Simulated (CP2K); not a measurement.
# C2H2O2 (glyoxal): HF/3-21G

Aim: the vertical electron affinity of C2H2O2 (glyoxal) at HF/3-21G, from 2 runs. 

Program for the calculation: CP2K 2026.2.

3 further runs of the same task are left out: 3 that didn't finish.

**Experimental background.**

The structural and thermochemical values given here for gaseous glyoxal are compiled in reference works.

Electron diffraction combined with ultraviolet spectroscopic data gives $r_g$ bond lengths of $1.526 \pm 0.003$ Å for C–C, $1.212 \pm 0.002$ Å for C=O and $1.132 \pm 0.008$ Å for C–H [1]. The accompanying angles are $121.2 \pm 0.2^\circ$ for C–C=O and $112.2 \pm 1.7^\circ$ for H–C–C [1].

Ultraviolet spectroscopy gives a C–H length $r_0$ of $1.109 \pm 0.008$ Å in the ground state $X\,^1A_g$ and $1.115 \pm 0.01$ Å in the excited state $A\,^1A_u$ [1]. The two states thus agree within their uncertainties. The ground-state $r_0$ is 0.023 Å shorter than $r_g$, and the different definitions probably account for much of this: $r_g$ is a thermal average of the internuclear distance, whereas $r_0$ is an effective length derived from ground-state rotational constants. Anharmonic stretching makes the C–H $r_g$ longer than the equilibrium distance by roughly 0.02 Å.

The standard enthalpy of formation of the gas from the elements is $-212$ kJ/mol [2]. A comparison with electronic energies requires thermal terms and the zero-point energy, which is roughly 90 kJ/mol for the molecule and is partly offset by that of the elements.

Sources

[1] a printed reference work, on structures of free polyatomic molecules
[2] a printed reference work, on standard thermodynamic properties of inorganic and organic substances

This is context; the session makes no direct comparison.

## Step 1: The system as given

The species is C2H2O2 (6 atoms), meant as a singlet with charge 0. As SMILES, `O=CC=O`. Geometry: relaxed at PBE0-D4/def2-TZVP. This is one conformer, not always the lowest.

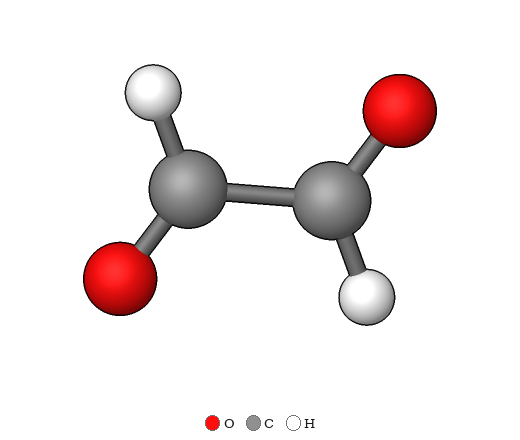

The structure, seen from a chosen angle (oxygen red, carbon grey, hydrogen white).

## Step 2: The energy at HF/3-21G

Contents of run.inp:

```
&GLOBAL
    PROJECT_NAME run
    RUN_TYPE ENERGY
    PRINT_LEVEL MEDIUM
&END GLOBAL

&FORCE_EVAL
    METHOD QUICKSTEP
    &DFT
        BASIS_SET_FILE_NAME ./3_21g.basis
        POTENTIAL_FILE_NAME POTENTIAL
        ! Quickstep
        &QS
            METHOD GAPW
            EPS_DEFAULT 1.0E-10
        &END QS
        ! real-space grids
        &MGRID
            CUTOFF 280
            REL_CUTOFF 50
            NGRIDS 4
        &END MGRID
        ! cluster boundary conditions
        &POISSON
            PERIODIC NONE
            POISSON_SOLVER WAVELET
        &END POISSON
        &SCF
            SCF_GUESS ATOMIC
            EPS_SCF 1.0E-07
            MAX_SCF 150
            ADDED_MOS 3
            &DIAGONALIZATION
                ALGORITHM STANDARD
            &END DIAGONALIZATION
            &MIXING
                METHOD DIRECT_P_MIXING
                ALPHA 0.4
            &END MIXING
        &END SCF
        &XC
            &XC_FUNCTIONAL NONE
            &END XC_FUNCTIONAL
            ! exact exchange
            &HF
                FRACTION 1
                &SCREENING
                    EPS_SCHWARZ 1.0E-10
                &END SCREENING
                &MEMORY
                    MAX_MEMORY 1050
                &END MEMORY
            &END HF
        &END XC
        &PRINT
            &MOMENTS
                PERIODIC F
                REFERENCE COM
                MAX_MOMENT 1
            &END MOMENTS
            &MO ON
                ENERGIES T
                OCCUPATION_NUMBERS T
                NDIGITS 6
                &EACH
                    QS_SCF 0
                &END EACH
                ADD_LAST NUMERIC
            &END MO
            &LOWDIN ON
            &END LOWDIN
            &HIRSHFELD OFF
            &END HIRSHFELD
        &END PRINT
    &END DFT
    ! atoms, cell and kinds
    &SUBSYS
        &CELL
            ABC 12.8 12.8 12.8
            PERIODIC NONE
        &END CELL
        &COORD
            SCALED T
            O    0.58890391   0.47697148   0.40182305
            C    0.54079687   0.52577383   0.46550352
            C    0.45903125   0.47419023   0.53433008
            O    0.41109609   0.52294414   0.59817695
            H    0.55161797   0.61055273   0.47927539
            H    0.44808594   0.38944727   0.52043789
        &END COORD
        &KIND O
            BASIS_SET 3-21G
            POTENTIAL ALL
            LEBEDEV_GRID 194
            RADIAL_GRID 100
        &END KIND
        &KIND C
            BASIS_SET 3-21G
            POTENTIAL ALL
            LEBEDEV_GRID 194
            RADIAL_GRID 100
        &END KIND
        &KIND H
            BASIS_SET 3-21G
            POTENTIAL ALL
            LEBEDEV_GRID 194
            RADIAL_GRID 100
        &END KIND
    &END SUBSYS
&END FORCE_EVAL
```

The run is started by

```bash
$ OMP_NUM_THREADS=1 cp2k.psmp run.inp > run.out
```

Output:

```text
CP2K| version string:                                       CP2K version 2026.2
[...]
 GLOBAL| Method name                                                        CP2K
[...]
 GLOBAL| Run type                                                         ENERGY
[...]
 DFT| Spin restricted Kohn-Sham (RKS) calculation                            RKS
 DFT| Multiplicity                                                             1
[...]
 DFT| Charge                                                                   0
[...]
 QS| Method:                                                                GAPW
[...]
 QS| Density cutoff [a.u.]:                                                140.0
[...]
 QS| Relative density cutoff [a.u.]:                                        25.0
[...]
                             - Atoms:                                          6
[...]
                             - Spherical basis functions:                     40
[...]
 Number of electrons:                                                         30
[...]
     1 P_Mix/Diag. 0.40E+00    2.2     0.54700676      -226.2996767126 -2.26E+02
[...]
    19 DIIS/Diag.  0.11E-06    1.4     0.00000004      -225.3066315047 -4.55E-13
  *** SCF run converged in    19 steps ***
[...]
  Overlap energy of the core charge distribution:               0.00000637308345
  Self energy of the core charge distribution:               -206.86668161157829
  Core Hamiltonian energy:                                    -25.86508156829039
  Hartree energy:                                              65.27710298305301
  Exchange-correlation energy:                                  0.00000000000000
  Hartree-Fock Exchange energy:                               -27.37583363246648
[...]
                     Mulliken Population Analysis
 #  Atom  Element  Kind  Atomic population                           Net charge
       1     O        1          8.490148                             -0.490148
       2     C        2          5.742863                              0.257137
       3     C        2          5.742863                              0.257137
       4     O        1          8.490148                             -0.490148
       5     H        3          0.766990                              0.233010
       6     H        3          0.766989                              0.233011
 # Total charge                             30.000000                 -0.000000
[...]
  Dipole moment [Debye]
    X= -0.4457929E-02 Y=  0.1247261E-02 Z= -0.4304382E-02  Total=      0.0063211
 ENERGY| Total FORCE_EVAL ( QS ) energy [hartree]           -225.306631504673419
[...]
```

Wall time 30 s (1 thread of Arm Neoverse V1, shared host); peak memory 0.85 GiB.

## Step 3: The doublet anion, same level

Contents of molecule.xyz:

```xyz
6

O      1.138970    -0.294510    -1.255700
C      0.523200     0.330160    -0.440590
C     -0.523400    -0.330110     0.440390
O     -1.136970     0.293940     1.257630
H      0.661710     1.415330    -0.264310
H     -0.663500    -1.414820     0.262570
```

Contents of molecule.inp:

```
&GLOBAL
    PROJECT_NAME molecule
    RUN_TYPE ENERGY
    PRINT_LEVEL MEDIUM
&END GLOBAL

&FORCE_EVAL
    METHOD QS
    &DFT
        BASIS_SET_FILE_NAME ./3_21g.basis
        POTENTIAL_FILE_NAME POTENTIAL
        CHARGE -1
        MULTIPLICITY 2
        LSD T
        &QS
            METHOD GAPW
            EPS_DEFAULT 1.0E-10
        &END QS
        &MGRID
            CUTOFF 280
            REL_CUTOFF 50
            NGRIDS 4
        &END MGRID
        &POISSON
            PERIODIC NONE
            POISSON_SOLVER WAVELET
        &END POISSON
        &SCF
            SCF_GUESS ATOMIC
            EPS_SCF 1.0E-06
            MAX_SCF 40
            &OT
                MINIMIZER DIIS
                PRECONDITIONER FULL_SINGLE_INVERSE
            &END OT
            &OUTER_SCF
                EPS_SCF 1.0E-06
                MAX_SCF 5
            &END OUTER_SCF
        &END SCF
        &XC
            &XC_FUNCTIONAL NONE
            &END XC_FUNCTIONAL
            &HF
                FRACTION 1
                &SCREENING
                    EPS_SCHWARZ 1.0E-10
                &END SCREENING
                &MEMORY
                    MAX_MEMORY 1050
                &END MEMORY
            &END HF
        &END XC
        &PRINT
            &MOMENTS
                PERIODIC F
                REFERENCE COM
                MAX_MOMENT 1
            &END MOMENTS
            &MO_CUBES
                NLUMO 1
                NHOMO -1
                WRITE_CUBE F
            &END MO_CUBES
            &LOWDIN ON
            &END LOWDIN
            &HIRSHFELD OFF
            &END HIRSHFELD
            &MO_MOLDEN ON
                NDIGITS 8
                NLUMO 1
            &END MO_MOLDEN
        &END PRINT
    &END DFT
    &SUBSYS
        &CELL
            ABC 12.8 12.8 12.8
            PERIODIC NONE
        &END CELL
        &TOPOLOGY
            COORD_FILE_NAME molecule.xyz
            COORD_FILE_FORMAT XYZ
            &CENTER_COORDINATES
            &END CENTER_COORDINATES
        &END TOPOLOGY
        &KIND O
            BASIS_SET 3-21G
            POTENTIAL ALL
            LEBEDEV_GRID 194
            RADIAL_GRID 100
        &END KIND
        &KIND C
            BASIS_SET 3-21G
            POTENTIAL ALL
            LEBEDEV_GRID 194
            RADIAL_GRID 100
        &END KIND
        &KIND H
            BASIS_SET 3-21G
            POTENTIAL ALL
            LEBEDEV_GRID 194
            RADIAL_GRID 100
        &END KIND
    &END SUBSYS
&END FORCE_EVAL
```

The run is started by

```bash
$ OMP_NUM_THREADS=1 cp2k.psmp -i molecule.inp > molecule.out 2>&1
```

Output:

```text
CP2K| version string:                                       CP2K version 2026.2
[...]
 GLOBAL| Method name                                                        CP2K
[...]
 GLOBAL| Run type                                                         ENERGY
[...]
 DFT| Spin unrestricted (spin-polarized) Kohn-Sham calculation               UKS
 DFT| Multiplicity                                                             2
[...]
 DFT| Charge                                                                  -1
[...]
 QS| Method:                                                                GAPW
[...]
 QS| Density cutoff [a.u.]:                                                140.0
[...]
 QS| Relative density cutoff [a.u.]:                                        25.0
[...]
                             - Atoms:                                          6
[...]
                             - Spherical basis functions:                     40
[...]
 Number of electrons:                                                         16
[...]
     1 OT DIIS     0.80E-01    2.4     0.40408767      -212.2619894635 -2.12E+02
[...]
    18 OT DIIS     0.80E-01    1.8     0.00000088      -225.2829037910 -1.89E-10
  *** SCF run converged in    18 steps ***
[...]
  Overlap energy of the core charge distribution:               0.00000637308826
  Self energy of the core charge distribution:               -206.86668161157829
  Core Hamiltonian energy:                                    -25.13940128427033
  Hartree energy:                                              64.91203931689310
  Exchange-correlation energy:                                  0.00000000000000
  Hartree-Fock Exchange energy:                               -27.78840333354733
[...]
                     Mulliken Population Analysis
 #  Atom  Element  Kind  Atomic population (alpha,beta) Net charge  Spin moment
       1     O        1         4.565396     4.120054    -0.685450     0.445341
       2     C        2         2.974573     2.902230     0.123197     0.072343
       3     C        2         2.974539     2.902253     0.123208     0.072286
       4     O        1         4.565387     4.120064    -0.685451     0.445323
       5     H        3         0.460046     0.477709     0.062245    -0.017663
       6     H        3         0.460060     0.477690     0.062251    -0.017630
 # Total charge and spin       16.000000    15.000000    -1.000000     1.000000
[...]
  Dipole moment [Debye]
    X= -0.2981834E-02 Y=  0.7684387E-03 Z= -0.2813185E-02  Total=      0.0041708
[...]
 HOMO - LUMO gap [eV] :   13.936435
 ENERGY| Total FORCE_EVAL ( QS ) energy [hartree]           -225.282903791015940
[...]
```

Run time: 4.2 min. Hardware: 1 thread of Arm Neoverse V1, shared host; peak memory 0.91 GiB.

## Step 4: Results

Level: HF/3-21G.

| quantity | value |
| --- | --- |
| singlet C2H2O2: total energy | -225.30663 Eh |
| singlet C2H2O2: dipole moment | 0.01 D |
| singlet C2H2O2: HOMO energy | -11.50 eV |
| singlet C2H2O2: LUMO energy | 1.58 eV |
| singlet C2H2O2: HOMO–LUMO gap | 13.07 eV |
| doublet anion: total energy | -225.28290 Eh |
| doublet anion: HOMO energy (highest over α and β) | -0.17 eV |
| doublet anion: LUMO energy (lowest over α and β) | 10.79 eV |
| doublet anion: ⟨S²⟩ | 0.817 |
| vertical electron affinity (to the doublet anion) | -0.646 eV |

What this shows: The anion lies 0.65 eV (62.3 kJ/mol) above the neutral: the electron isn't bound at this level, and such a value depends on the basis. Without diffuse functions anions come out too high. Hartree–Fock misses the correlation that binds many anions.
